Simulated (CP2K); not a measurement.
# GeH3Br (SMILES [GeH3][Br]) at AM1

What is the vertical ionisation energy of GeH3Br at AM1? 

Program for the calculation: CP2K 2026.2.

6 further runs of the same task are left out: 3 that didn't finish, 3 set aside as unsound or not needed.

**What is known from experiment.**

The values concern the free molecule in the gas phase, which has $C_{3v}$ symmetry and therefore three $a_1$ and three doubly degenerate $e$ fundamentals. A reference work on vibrational spectroscopy gives all six. The Ge–H stretches are at $2116\ \mathrm{cm^{-1}}$ ($\nu_1$, $a_1$) and $2127.0\ \mathrm{cm^{-1}}$ ($\nu_4$, $e$) [1]. The GeH$_3$ deformations follow at $833\ \mathrm{cm^{-1}}$ ($\nu_2$, $a_1$) and $871.4\ \mathrm{cm^{-1}}$ ($\nu_5$, $e$), and the GeH$_3$ rock at $578.1\ \mathrm{cm^{-1}}$ ($\nu_6$, $e$) [1]. The Ge–Br stretch is the lowest, at $305\ \mathrm{cm^{-1}}$ ($\nu_3$, $a_1$) [1]. These are observed fundamentals, not harmonic wavenumbers. The difference matters most for the two Ge–H stretches, where anharmonicity places the fundamental below the harmonic value by some tens of $\mathrm{cm^{-1}}$, more than the separation between the two modes.

For the Ge–Br bond length, one reference work gives $2.297\ \mathrm{Å}$ [2], and another gives $2.299\ \mathrm{Å}$, from microwave and infrared spectroscopy [3]. The two compiled values differ by only $0.002\ \mathrm{Å}$. They serve to check a calculated bond length to about a hundredth of an ångström, but not to decide between methods whose results differ by a few thousandths.

Sources

[1] a printed reference work, on vibrational frequencies of small polyatomic molecules
[2] a printed reference work, on bond lengths, covalent radii and electronegativity differences
[3] a printed reference work, on gas-phase molecular structures, bond lengths and angles

This is context; the session makes no direct comparison.

### 1 The system as given

GeH3Br: 5 atoms, total charge 0, spin state singlet. As SMILES, `[GeH3][Br]`. Geometry: relaxed at PBE0-D4/def2-TZVP.

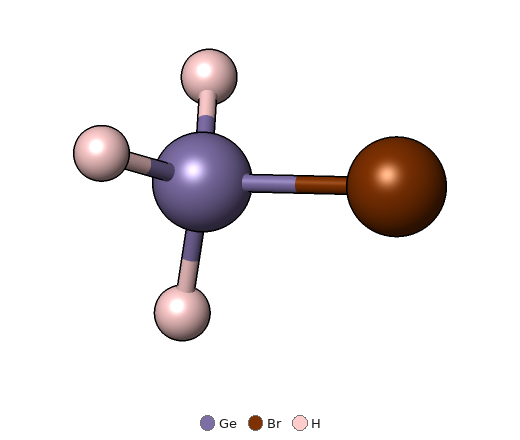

The structure, seen from a chosen angle (germanium purple, bromine brown, hydrogen pink).

### 2 A single-point energy at AM1

Contents of molecule.inp:

```
&GLOBAL
   PROJECT_NAME molecule
   RUN_TYPE ENERGY
   PRINT_LEVEL MEDIUM
&END GLOBAL

&FORCE_EVAL
   METHOD QUICKSTEP
   &DFT
      &QS
         METHOD AM1
         EPS_DEFAULT 1.0E-10
         &SE
            &COULOMB
               CUTOFF [angstrom] 50
               RC_RANGE [angstrom] 0
            &END COULOMB
            &EXCHANGE
               CUTOFF [angstrom] 50
               RC_RANGE [angstrom] 0
            &END EXCHANGE
         &END SE
      &END QS
      &POISSON
         PERIODIC NONE
         POISSON_SOLVER ANALYTIC
      &END POISSON
      &SCF
         SCF_GUESS ATOMIC
         EPS_SCF 1.0E-06
         MAX_SCF 100
         ADDED_MOS 8
         &DIAGONALIZATION
            ALGORITHM STANDARD
         &END DIAGONALIZATION
         &MIXING
            METHOD DIRECT_P_MIXING
            ALPHA 0.4
         &END MIXING
      &END SCF
      &PRINT
         &MOMENTS
            PERIODIC F
            REFERENCE COM
            MAX_MOMENT 1
         &END MOMENTS
         &MO ON
            ENERGIES T
            OCCUPATION_NUMBERS T
            NDIGITS 6
            &EACH
               QS_SCF 0
            &END EACH
            ADD_LAST NUMERIC
         &END MO
         &HIRSHFELD OFF
         &END HIRSHFELD
      &END PRINT
   &END DFT
   &SUBSYS
      &CELL
         ABC 13 12.4 12.7
         PERIODIC NONE
      &END CELL
      &COORD
         Ge     0.139040     0.013690    -0.129150
         Br    -1.548450    -0.152490     1.438270
         H      0.128210     1.452190    -0.655100
         H     -0.172230    -0.995930    -1.238090
         H      1.453450    -0.317450     0.584070
      &END COORD
      &TOPOLOGY
         &CENTER_COORDINATES
         &END CENTER_COORDINATES
      &END TOPOLOGY
   &END SUBSYS
&END FORCE_EVAL
```

Launch:

```
$ OMP_NUM_THREADS=1 cp2k.psmp -i molecule.inp > molecule.out 2>&1
```

The log of the run, shortened:

```text
CP2K| version string:                                       CP2K version 2026.2
[...]
 GLOBAL| Method name                                                        CP2K
[...]
 GLOBAL| Run type                                                         ENERGY
[...]
 *** WARNING in qs_environment.F:2210 :: More added MOs requested than     ***
 *** available. The full set of unoccupied MOs will be used. Use           ***
 *** 'ADDED_MOS -1' to always use all available MOs and to get rid of this ***
[...]
                             - Atoms:                                          5
[...]
                             - Spherical basis functions:                     11
[...]
 Number of electrons:                                                         14
[...]
     1 P_Mix/Diag. 0.40E+00    0.0     0.79737880       -15.8990571944 -1.59E+01
[...]
    17 DIIS/Diag.  0.11E-06    0.0     0.00000097       -17.5279209984 -1.08E-11
  *** SCF run converged in    17 steps ***
  Core-core repulsion energy [eV]:                            356.35725843566223
  Core Hamiltonian energy [eV]:                              -768.40920660441145
  Two-electron integral energy [eV]:                         -129.81407665108071
  Electronic energy [eV]:                                    -833.31624492995184
  Total energy [eV]:                                         -476.95898649428955
  Atomic reference energy [eV]:                               477.03068321763539
  Heat of formation [kcal/mol]:                                 1.65336584910314
[...]
 SE_DIPOLE| Moment [Debye]         -1.71784893      -0.16918272       1.59560924
 SE_DIPOLE| Derivative [a.u.]       0.00000000       0.00000000       0.00000000
 ENERGY| Total FORCE_EVAL ( QS ) energy [hartree]            -17.527920998379187
[...]
```

Wall time 0.22 s (1 thread of Arm Neoverse V2, shared host).

### 3 The doublet cation at the same level

Contents of qs.inp:

```
&GLOBAL
    PROJECT_NAME qs
    RUN_TYPE ENERGY
    PRINT_LEVEL MEDIUM
&END GLOBAL

&FORCE_EVAL
    METHOD Quickstep
    &DFT
        CHARGE 1
        MULTIPLICITY 2
        LSD T
        &QS
            METHOD AM1
            EPS_DEFAULT 1.0E-10
            &SE
                &COULOMB
                    CUTOFF [angstrom] 50
                    RC_RANGE [angstrom] 0
                &END COULOMB
                &EXCHANGE
                    CUTOFF [angstrom] 50
                    RC_RANGE [angstrom] 0
                &END EXCHANGE
            &END SE
        &END QS
        # isolated system
        &POISSON
            PERIODIC NONE
            POISSON_SOLVER ANALYTIC
        &END POISSON
        # SCF settings
        &SCF
            SCF_GUESS ATOMIC
            EPS_SCF 1.0E-06
            MAX_SCF 100
            ADDED_MOS 8
            &DIAGONALIZATION
                ALGORITHM STANDARD
            &END DIAGONALIZATION
            &MIXING
                METHOD DIRECT_P_MIXING
                ALPHA 0.4
            &END MIXING
        &END SCF
        &PRINT
            &MOMENTS
                PERIODIC F
                REFERENCE COM
                MAX_MOMENT 1
            &END MOMENTS
            &MO ON
                ENERGIES T
                OCCUPATION_NUMBERS T
                NDIGITS 6
                &EACH
                    QS_SCF 0
                &END EACH
                ADD_LAST NUMERIC
            &END MO
            &HIRSHFELD OFF
            &END HIRSHFELD
        &END PRINT
    &END DFT
    &SUBSYS
        # vacuum box
        &CELL
            ABC 13 12.4 12.7
            PERIODIC NONE
        &END CELL
        &COORD
            Ge     0.139040     0.013690    -0.129150
            Br    -1.548450    -0.152490     1.438270
            H      0.128210     1.452190    -0.655100
            H     -0.172230    -0.995930    -1.238090
            H      1.453450    -0.317450     0.584070
        &END COORD
        &TOPOLOGY
            &CENTER_COORDINATES
            &END CENTER_COORDINATES
        &END TOPOLOGY
    &END SUBSYS
&END FORCE_EVAL
```

Launch:

```
$ OMP_NUM_THREADS=1 cp2k.psmp qs.inp > qs.out
```

The log of the run, shortened:

```text
CP2K| version string:                                       CP2K version 2026.2
[...]
 GLOBAL| Method name                                                        CP2K
[...]
 GLOBAL| Run type                                                         ENERGY
[...]
 *** WARNING in qs_environment.F:2191 :: More ADDED_MOs requested for beta ***
 *** spin than available.                                                  ***
 *** WARNING in qs_environment.F:2210 :: More added MOs requested than     ***
 *** available. The full set of unoccupied MOs will be used. Use           ***
 *** 'ADDED_MOS -1' to always use all available MOs and to get rid of this ***
[...]
                             - Atoms:                                          5
[...]
                             - Spherical basis functions:                     11
[...]
 Number of electrons:                                                          7
[...]
     1 P_Mix/Diag. 0.40E+00    0.0     0.39505615       -15.4388137790 -1.54E+01
[...]
    25 DIIS/Diag.  0.29E-06    0.0     0.00000094       -17.1524038673 -9.71E-12
  *** SCF run converged in    25 steps ***
  Core-core repulsion energy [eV]:                            356.35725843566223
  Core Hamiltonian energy [eV]:                              -714.95058607947908
  Two-electron integral energy [eV]:                         -216.29463610642088
  Electronic energy [eV]:                                    -823.09790413268945
  Total energy [eV]:                                         -466.74064569702728
  Atomic reference energy [eV]:                               477.03068321763539
  Heat of formation [kcal/mol]:                               237.29392123677141
[...]
 SE_DIPOLE| Moment [Debye]         -0.79584098      -0.15616808       0.67919138
 SE_DIPOLE| Derivative [a.u.]       0.00000000       0.00000000       0.00000000
 ENERGY| Total FORCE_EVAL ( QS ) energy [hartree]            -17.152403867345800
[...]
```

Run time: 0.24 s. Hardware: 1 thread of Arm Neoverse V2, shared host.

### 4 Outcome

Level: AM1.

```
                                          quantity           value
                      singlet GeH3Br: total energy    -17.52792 Eh
                     singlet GeH3Br: dipole moment          2.35 D
                       singlet GeH3Br: HOMO energy       -10.80 eV
                       singlet GeH3Br: LUMO energy        -1.27 eV
                     singlet GeH3Br: HOMO–LUMO gap         9.53 eV
                 singlet GeH3Br: heat of formation    1.7 kcal/mol
                      doublet cation: total energy    -17.15240 Eh
doublet cation: HOMO energy (highest over α and β)       -17.21 eV
 doublet cation: LUMO energy (lowest over α and β)        -9.60 eV
                 doublet cation: heat of formation  237.3 kcal/mol
vertical ionisation energy (to the doublet cation)       10.218 eV
```

**Reading.** Removing an electron at fixed nuclei costs 10.22 eV (986 kJ/mol).
